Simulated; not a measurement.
# SiH3 (silyl radical) at 6 levels

We compute a comparison of 6 runs (U-r2SCAN0/3-21G, UBHLYP/3-21G, UCAM-B3LYP/3-21G, UBLYP/6-31G*, RPA@PBE/6-31G*, UCCSD(T)/6-31G*) of SiH3 (silyl radical). 

The results are computed with an electronic-structure code.

53 further runs of the same task are left out: 53 set aside as unsound or not needed.

**Experimental background.**

The silyl radical is a pyramid of $C_{3v}$ symmetry with three Si–H bonds and an unpaired electron in a silicon orbital of mixed 3s and 3p character; the values below are compiled ones from reference works. The 3p part of that orbital appears in ESR of the radical isolated in krypton, where the $^{29}\mathrm{Si}$ anisotropic coupling constant $B$ has a magnitude of $24$ G [5]. The isotropic $^{1}\mathrm{H}$ coupling of the matrix-trapped radical is $8.1$ G [6]. In krypton the radical rotates, and the observed $g_\perp = 2.005$ and $g_\parallel = 2.007$ [5] are motional averages, not the principal values of a fixed molecule.

The pyramid inverts through a planar form, and its umbrella mode $\nu_2$ ($A_1$) lies at $727.9\ \mathrm{cm^{-1}}$ in the gas [4]. This is an anharmonic interval in a double-well potential, so a harmonic frequency computed at the pyramidal minimum should lie above it.

For the energy of the bonds, the enthalpy of formation of the gas at $298$ K is given as $205.4 \pm 13$ kJ/mol [1] and as $200.4 \pm 2.5$ kJ/mol [2], which agree within their uncertainties. The $\mathrm{H_2Si{-}H}$ dissociation energy is listed as $268$ kJ/mol [3], which is low against the usual value of about $290$ kJ/mol and is doubtful as a benchmark. Adding an electron to the half-filled orbital releases $1.406$ eV, the electron affinity [3].

Sources

[1] a printed reference work, on heats of formation of free radicals
[2] a printed reference work, on enthalpies of formation of free radicals
[3] a printed reference work, on structure and properties of AH3 type molecules
[4] a printed reference work, on vibrational frequencies of pyramidal XH3 molecules
[5] a printed reference work, on ESR of matrix-isolated Group IV hydride radicals
[6] a printed reference work, on EPR hyperfine couplings of small inorganic radicals

The runs below aren't set against these values.

### 1 The structure to begin with

The species is SiH3 (4 atoms), meant as a doublet with charge 0. As SMILES, `[SiH3]`. The H2–Si1 distance was set to 1.858 Å, away from the relaxed value.

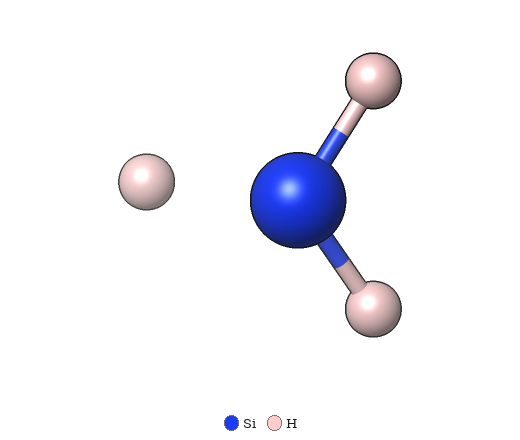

The structure, seen from a chosen angle (silicon blue, hydrogen pink).

### 2 A single-point energy at U-r2SCAN0/3-21G (run 1)

run.yaml reads:

```yaml
crystal:
  periodic: [false, false, false]
  atoms:
    - {symbol: Si, position_ang: [0.227429, -0.199971, -0.486052]}
    - {symbol: H, position_ang: [0.559150, 0.665300, 1.123900]}
    - {symbol: H, position_ang: [-0.290391, -1.574721, -0.261892]}
    - {symbol: H, position_ang: [-0.695241, 0.590179, -1.342012]}
basis:
  gaussian:
    orbitals: 3-21G.json
magnetization:
  spin_polarized: true
  initial_magnetization: 1
hamiltonian:
  xc: {name: r2SCAN0}
accuracy: high
```

The basis set 3-21G is read from a file made from the Basis Set Exchange's data (not shown).

Started as:

```bash
$ dft run run.yaml --threads 1 --pin off --max-ram 3480MiB --events-out events.jsonl --progress --plain --runs-dir runs
```

Output:

```text
Warning: RAYON_NUM_THREADS=1 ignored (pool sized by the plan → 1); use --threads N
Functional definition: r2SCAN0
  name "r2SCAN0"
  parameter a = 0.25
  parameter k0 = 0.174
  parameter k1 = 0.065
  parameter a1 = 4.9479
  exchange = (1 - a)*r2scan_x(k0 = k0, k1 = k1, a1 = a1) + a*exact_x
  correlation = r2scan_c
376 factors; integrals over basis functions are off by at most 2.8e-9 eV
mean field evaluation 1: about -7880.6102 eV, gradient 2.2e0 eV
mean field evaluation 2: about -7880.6787 eV, gradient 5.0e-1 eV
mean field evaluation 4: about -7880.6766 eV, gradient 2.4e-1 eV
mean field evaluation 8: about -7880.6787 eV, gradient 2.7e-2 eV
mean field evaluation 16: about -7880.6787 eV, gradient 6.7e-6 eV
mean field -7880.67873793 eV, -289.6096019031 hartree, gradient 4.2e-8 eV, S^2 0.752859; 0 other end points of the search recorded, 0 dependent functions left out
reference -7880.67873905 eV, -289.6096019442 hartree; 9, 8 occupied and 10, 11 virtual orbitals, 376 factors
Total energy: -7880.67873905 eV, -289.6096019442 hartree
```

Run time: 3.3 s. Hardware: 1 thread of Arm Neoverse V1, shared host; peak memory 0.17 GiB.

### 3 The energy at UBHLYP/3-21G (run 2)

job.yaml reads:

```yaml
crystal:
  periodic: [false, false, false]
  atoms:
    - {symbol: Si, position_ang: [0.227429, -0.199971, -0.486052]}
    - {symbol: H, position_ang: [0.559150, 0.665300, 1.123900]}
    - {symbol: H, position_ang: [-0.290391, -1.574721, -0.261892]}
    - {symbol: H, position_ang: [-0.695241, 0.590179, -1.342012]}
basis:
  gaussian: {orbitals: 3-21G.json}
magnetization: {spin_polarized: true, initial_magnetization: 1}
hamiltonian: {xc: {name: BHLYP}}
accuracy: high
```

The basis set 3-21G is read from a file made from the Basis Set Exchange's data (not shown).

Started as:

```bash
$ dft run job.yaml --threads 1 --pin off --max-ram 3480MiB --events-out events.jsonl --progress --plain --runs-dir runs
```

Output:

```text
Warning: RAYON_NUM_THREADS=1 ignored (pool sized by the plan → 1); use --threads N
Functional definition: BHLYP
  name "BHLYP"
  parameter a = 0.5
  exchange = (1 - a)*b88_x + a*exact_x
  correlation = lyp_c
376 factors; integrals over basis functions are off by at most 2.8e-9 eV
mean field evaluation 1: about -7881.6952 eV, gradient 2.4e0 eV
mean field evaluation 2: about -7881.7770 eV, gradient 6.0e-1 eV
mean field evaluation 4: about -7881.7799 eV, gradient 2.3e-1 eV
mean field evaluation 8: about -7881.7815 eV, gradient 7.1e-3 eV
mean field evaluation 16: about -7881.7815 eV, gradient 2.2e-6 eV
mean field -7881.78148504 eV, -289.6501271120 hartree, gradient 1.4e-8 eV, S^2 0.750777; 0 other end points of the search recorded, 0 dependent functions left out
reference -7881.78150572 eV, -289.6501278718 hartree; 9, 8 occupied and 10, 11 virtual orbitals, 376 factors
Total energy: -7881.78150572 eV, -289.6501278718 hartree
```

Run time: 1.2 s. Hardware: 1 thread of Arm Neoverse V1, shared host; peak memory 0.11 GiB.

Runs 3 to 5 aren't shown in full; the table further down has their settings and results.

### 4 A single-point energy at UCCSD(T)/6-31G(d) (spherical functions) (run 6)

molecule.yaml reads:

```yaml
crystal:
  periodic: [false, false, false]
  atoms:
    - {symbol: Si, position_ang: [0.227429, -0.199971, -0.486052]}
    - {symbol: H, position_ang: [0.559150, 0.665300, 1.123900]}
    - {symbol: H, position_ang: [-0.290391, -1.574721, -0.261892]}
    - {symbol: H, position_ang: [-0.695241, 0.590179, -1.342012]}
basis:
  gaussian: {orbitals: 6-31G_st_-spherical.json}
accuracy: high
magnetization: {spin_polarized: true, initial_magnetization: 1}
correlation: {method: ccsd_t, frozen_orbitals: {H: 0, Si: 5}}
scf: {omitted_lower_state_checks: [cluster_reference, increment]}
```

The basis set 6-31G* is read from a file made from the Basis Set Exchange's data (not shown).

Started as:

```bash
$ dft run molecule.yaml --threads 1 --pin off --max-ram 3480MiB --events-out events.jsonl --progress --plain --runs-dir runs
```

Output:

```text
Warning: RAYON_NUM_THREADS=1 ignored (pool sized by the plan → 1); use --threads N
Functional definition: HF
  name "HF"
  exchange = exact_x
  correlation = 0
these checks for a lower state are left out or cut short: cluster_reference, increment
452 factors; integrals over basis functions are off by at most 3.5e-9 eV
mean field evaluation 1: about -7906.2916 eV, gradient 6.3e0 eV
mean field evaluation 2: about -7906.3255 eV, gradient 6.4e0 eV
mean field evaluation 4: about -7906.8749 eV, gradient 5.2e-1 eV
mean field evaluation 8: about -7906.8835 eV, gradient 5.5e-3 eV
mean field -7906.88348172 eV, -290.5726084750 hartree, gradient 4.0e-8 eV, S^2 0.753456; 0 other end points of the search recorded, 0 dependent functions left out
5 core orbitals not correlated: weight in the atoms' cores, before any rotation towards them, 1.000 or more for the frozen orbitals, at most 0.000 for the correlated occupied ones
reference -7906.88348172 eV, -290.5726084750 hartree; 4, 3 occupied and 15, 16 virtual orbitals, 452 factors
second order -1.92548850 eV of doubles, -0.00000000 eV of singles
cycle   1  -2.37511291 eV  change   -4.5e-1 eV  update   6.1e-2
cycle   2  -2.60903542 eV  change   -2.3e-1 eV  update   2.7e-2
cycle   3  -2.61632248 eV  change   -7.3e-3 eV  update   6.0e-3
cycle   4  -2.61759477 eV  change   -1.3e-3 eV  update   1.8e-3
cycle   5  -2.61717010 eV  change    4.2e-4 eV  update   8.5e-4
cycle   6  -2.61717195 eV  change   -1.9e-6 eV  update   3.8e-4
cycle   7  -2.61742386 eV  change   -2.5e-4 eV  update   1.3e-4
cycle   8  -2.61736932 eV  change    5.5e-5 eV  update   4.9e-5
cycle   9  -2.61735382 eV  change    1.6e-5 eV  update   2.1e-5
cycle  10  -2.61736204 eV  change   -8.2e-6 eV  update   8.1e-6
cycle  11  -2.61736563 eV  change   -3.6e-6 eV  update   3.6e-6
cycle  12  -2.61736303 eV  change    2.6e-6 eV  update   1.6e-6
cycle  13  -2.61736284 eV  change    1.9e-7 eV  update   5.6e-7
cycle  14  -2.61736322 eV  change   -3.8e-7 eV  update   2.1e-7
cycle  15  -2.61736326 eV  change   -3.6e-8 eV  update   6.7e-8
cycle  16  -2.61736321 eV  change    4.3e-8 eV  update   3.5e-8
cycle  17  -2.61736319 eV  change    2.7e-8 eV  update   1.9e-8
cycle  18  -2.61736312 eV  change    6.3e-8 eV  update   5.5e-8
cycle  19  -2.61736309 eV  change    3.7e-8 eV  update   2.2e-8
cycle  20  -2.61736308 eV  change    6.3e-9 eV  update   6.0e-9
cycle  21  -2.61736308 eV  change  -4.4e-10 eV  update   1.7e-9
cycle  22  -2.61736308 eV  change  -2.3e-10 eV  update  4.8e-10
perturbative correction -0.05905142 eV, -0.0021700998 hartree
Total energy: -7909.55989622 eV, -290.6709648940 hartree
Checks for a lower state left out: cluster_reference, increment
```

It took 0.32 s on 1 thread of Arm Neoverse V1, shared host.

### 5 All runs side by side

```csv
run,level,frozen core orbitals,energy (Eh),⟨S²⟩,wall time
1,U-r2SCAN0/3-21G,–,-289.609602,0.753,3.3 s
2,UBHLYP/3-21G,–,-289.650128,0.751,1.2 s
3,UCAM-B3LYP/3-21G,–,-289.649626,0.751,1.5 s
4,UBLYP/6-31G* (spherical functions),–,-291.169705,0.751,1.4 s
5,RPA@PBE/6-31G* (spherical functions),5,-290.730838,0.752,1.6 s
6,UCCSD(T)/6-31G* (spherical functions),5,-290.670965,0.753,0.32 s
```

### 6 Summary of results

```
                                          quantity          value
                               run 6: total energy  -290.67096 Eh
run 6: correlation energy (5 core orbitals frozen)      -98.4 mEh
                             run 6: (T) correction      -2.17 mEh
          run 6: ⟨S²⟩ of the reference determinant          0.753
                              run 6: T1 diagnostic          0.016
```

Totals of different functionals can't be ranked against each other. All runs together took 9.4 s, the longest 3.3 s.
